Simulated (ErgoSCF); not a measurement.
# NClO (nitrosyl chloride) at 6 levels

We compute a comparison of 6 runs (HF/STO-3G, HF/3-21G, PBE/6-31G, B3LYP/6-31G*, PBE/cc-pVDZ, PBE0/def2-SVP) of NClO (nitrosyl chloride). 

The calculation is run with ErgoSCF 3.8.

1 further run of the same task is left out (set aside as unsound or not needed).

**Experimental background.**

Nitrosyl chloride is a bent triatomic molecule in which nitrogen is the central atom, bonded to oxygen and to chlorine. The properties below refer to the gas and are compiled values from reference works.

The Cl–N–O angle is 113.3° in the r0 structure, which is an effective geometry for the ground vibrational level [6]. The rotational constants of that level are A0 = 2.849 cm⁻¹, B0 = 0.191 cm⁻¹ and C0 = 0.179 cm⁻¹ [6]. Since B0 and C0 differ by only 0.012 cm⁻¹ while A0 is some fifteen times larger, the molecule is a near-prolate asymmetric top. Its total dipole moment is 1.9 D [5], and its first ionisation energy is 10.87 ± 0.01 eV [4].

The enthalpy of formation of the gas from the elements is 51.71 kJ/mol at 298.15 K [1]; a second work lists the standard value as 51.7 kJ/mol [3]. For the ideal gas at 0 K it is 12.83 ± 0.2 kcal/mol [2], or about 54 kJ/mol. The difference of about 2 kJ/mol between the two temperatures is in line with the heat contents involved, as the elements together take up slightly more heat on warming than the compound does. Zero-point motion makes the 0 K enthalpy higher, by roughly 0.7 kcal/mol, than the static energy difference between the molecule and its elements.

Sources

[1] a printed reference work, on standard thermodynamic data of inorganic substances
[2] a printed reference work, on enthalpies of formation of small gas molecules
[3] a printed reference work, on standard thermodynamic properties of inorganic substances
[4] a printed reference work, on gas-phase ionization energies and ion thermochemistry of chlorine compounds
[5] a printed reference work, on dielectric and surface properties of inorganic substances
[6] a printed reference work, on rotational constants and geometry of small molecules

This is context; the session makes no direct comparison.

## 1. The molecule

NClO: 3 atoms, total charge 0, spin state singlet. As SMILES, `O=NCl`. Geometry: relaxed at GFN2-xTB.

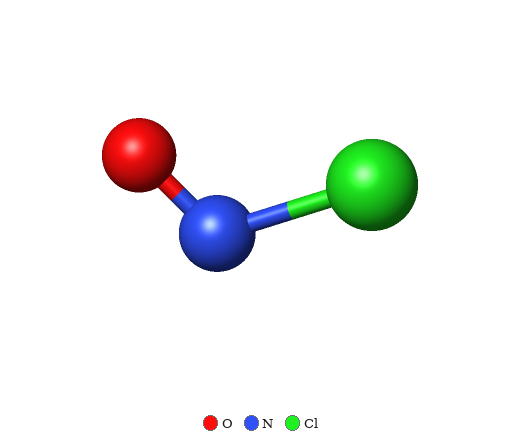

The structure, seen from a chosen angle (oxygen red, nitrogen blue, chlorine green).

## 2. The energy at HF/STO-3G (run 1)

File ergo.in:

```
set_nthreads(1)
molecule_inline
O  1.88112787 -0.61612631 0.96876810
N  0.01107380 -1.04197609 -0.10595694
Cl -1.89220167 1.65812129 -0.86281115
EOF
scf.use_diagonalization = 1
tmpdir = "."
scf.output_mulliken_pop = 1
basis = "STO-3G"
scf.max_number_of_iterations = 120
charge = 0
run "HF"
```

The basis set STO-3G is read from a file made from the Basis Set Exchange's data (not shown).

Command:

```sh
$ ergo ergo.in
```

Standard output:

```text
[...]
INSC SCF_general constructor, number of basis functions: 19
[...]
INSC Energy   1 =       -552.82124388502
[...]
INDE E_LUMO =          0.15846678818
[...]
INSC Energy  13 =       -582.06650932301  ( diff     -0.000000000005912 )
[...]
RESC CONVERGED after  13 iterations.
RESC FINAL ENERGY:       -582.06650932301
[...]
INSC SCF: dipole_moment_x [atomic units] =       0.42048648
INSC SCF: dipole_moment_y [atomic units] =      -0.26529643
INSC SCF: dipole_moment_z [atomic units] =       0.20282908
[...]
```

Wall time 0.68 s (1 thread of Intel Xeon 6975P-C (Granite Rapids), shared host); peak memory 0.26 GiB.

## 3. A single-point energy at HF/3-21G (run 2)

File ergo.in:

```
set_nthreads(1)
molecule_inline Angstrom
O        0.995450      -0.326040       0.512650
N        0.005860      -0.551390      -0.056070
Cl      -1.001310       0.877440      -0.456580
EOF
tmpdir = "."
scf.max_number_of_iterations = 120
scf.use_diagonalization = 1
scf.output_mulliken_pop = 1
basis = "3-21G"
run "HF"
```

The basis set 3-21G is read from a file made from the Basis Set Exchange's data (not shown).

Command:

```sh
$ ergo ergo.in
```

Standard output:

```text
[...]
INSC SCF_general constructor, number of basis functions: 31
[...]
INSC Energy   1 =       -409.72066780435
[...]
INDE E_LUMO =          0.05123510102
[...]
INSC Energy  19 =       -585.74258950770  ( diff     -0.000000000006139 )
[...]
RESC CONVERGED after  19 iterations.
RESC FINAL ENERGY:       -585.74258950770
[...]
INSC SCF: dipole_moment_x [atomic units] =       0.09135933
INSC SCF: dipole_moment_y [atomic units] =      -0.16328344
INSC SCF: dipole_moment_z [atomic units] =       0.03270851
[...]
```

It took 0.98 s on 1 thread of Intel Xeon 6975P-C (Granite Rapids), shared host; peak memory 0.26 GiB.

Runs 3 to 4 aren't shown in full; the table further down has their settings and results.

## 4. A single-point energy at PBE/cc-pVDZ (run 5)

File ergo.in:

```
set_nthreads("env")
XC.sparse_mode = 0
tmpdir = "."
scf.max_number_of_iterations = 120
basis = "cc-pVDZ"
scf.use_diagonalization = 1
XC.radint = 1e-11
XC.angint = 41
scf.output_mulliken_pop = 1
molecule_inline
O      1.88112787    -0.61612631     0.96876810
N      0.01107380    -1.04197609    -0.10595694
Cl    -1.89220167     1.65812129    -0.86281115
EOF
run "PBE"
```

The basis set cc-pVDZ is read from a file made from the Basis Set Exchange's data (not shown).

Command:

```sh
$ ergo ergo.in
```

Standard output:

```text
[...]
INDF Weighted mixed functional:
[...]
INSC Energy   1 =       -302.40505907116
[...]
INDE E_LUMO =         -0.15899948019
[...]
INSC Energy  40 =       -589.79571810611  ( diff     -0.000000000000909 )
[...]
RESC CONVERGED after  40 iterations.
RESC FINAL ENERGY:       -589.79571810611
[...]
INSC SCF: dipole_moment_x [atomic units] =       0.17188827
INSC SCF: dipole_moment_y [atomic units] =      -0.12103467
INSC SCF: dipole_moment_z [atomic units] =       0.08155983
[...]
```

Run time: 19 s. Hardware: 1 thread of Intel Xeon 6975P-C (Granite Rapids), shared host; peak memory 0.26 GiB.

## 5. The energy at PBE0/def2-SVP (run 6)

File input.ego:

```
set_nthreads(1)
molecule_inline Angstrom
O        0.995450      -0.326040       0.512650
N        0.005860      -0.551390      -0.056070
Cl      -1.001310       0.877440      -0.456580
EOF
scf.max_number_of_iterations = 120
scf.output_mulliken_pop = 1
spin_polarization = 0
XC.sparse_mode = 0
XC.radint = 1e-11
basis = "def2-SVP"
scf.use_diagonalization = 1
tmpdir = "."
XC.angint = 41
run "PBE0"
```

The basis set def2-SVP is read from a file made from the Basis Set Exchange's data (not shown).

Command:

```sh
$ ergo input.ego
```

Standard output:

```text
[...]
INDF Weighted mixed functional:
[...]
INSC Energy   1 =       -315.77305008229
[...]
INDE E_LUMO =         -0.12250137207
[...]
INSC Energy  23 =       -589.54456461479  ( diff     -0.000000000005684 )
[...]
RESC CONVERGED after  23 iterations.
RESC FINAL ENERGY:       -589.54456461479
[...]
INSC SCF: dipole_moment_x [atomic units] =       0.10112403
INSC SCF: dipole_moment_y [atomic units] =      -0.06893825
INSC SCF: dipole_moment_z [atomic units] =       0.04822653
[...]
```

Run time: 7.8 s. Hardware: 1 thread of Intel Xeon 6975P-C (Granite Rapids), shared host; peak memory 0.26 GiB.

## 6. All runs side by side

| run | level | integration grid | radint | energy (Eh) | dipole moment (D) | wall time |
| --- | --- | --- | --- | --- | --- | --- |
| 1 | HF/STO-3G | – | – | -582.066509 | 1.36 | 0.68 s |
| 2 | HF/3-21G | – | – | -585.742590 | 0.48 | 0.98 s |
| 3 | PBE/6-31G | Turbo | 1e-11 | -589.684279 | 0.48 | 3.6 s |
| 4 | B3LYP/6-31G* (spherical functions) | Turbo | 1e-11 | -590.071729 | 0.56 | 13 s |
| 5 | PBE/cc-pVDZ | Turbo | 1e-11 | -589.795718 | 0.57 | 19 s |
| 6 | PBE0/def2-SVP | Turbo | 1e-11 | -589.544565 | 0.33 | 7.8 s |

## 7. Summary of results

| quantity | value |
| --- | --- |
| run 6: total energy | -589.54456 Eh |
| run 6: dipole moment | 0.33 D |

**Reading.** The dipole moment (its size) runs from 0.33 D (PBE0/def2-SVP) to 1.36 D (HF/STO-3G). The two ends differ in method and basis. Totals of different functionals can't be ranked against each other. In run 1 the basis is minimal, so the values are rough. All runs together took 46 s, the longest 19 s.
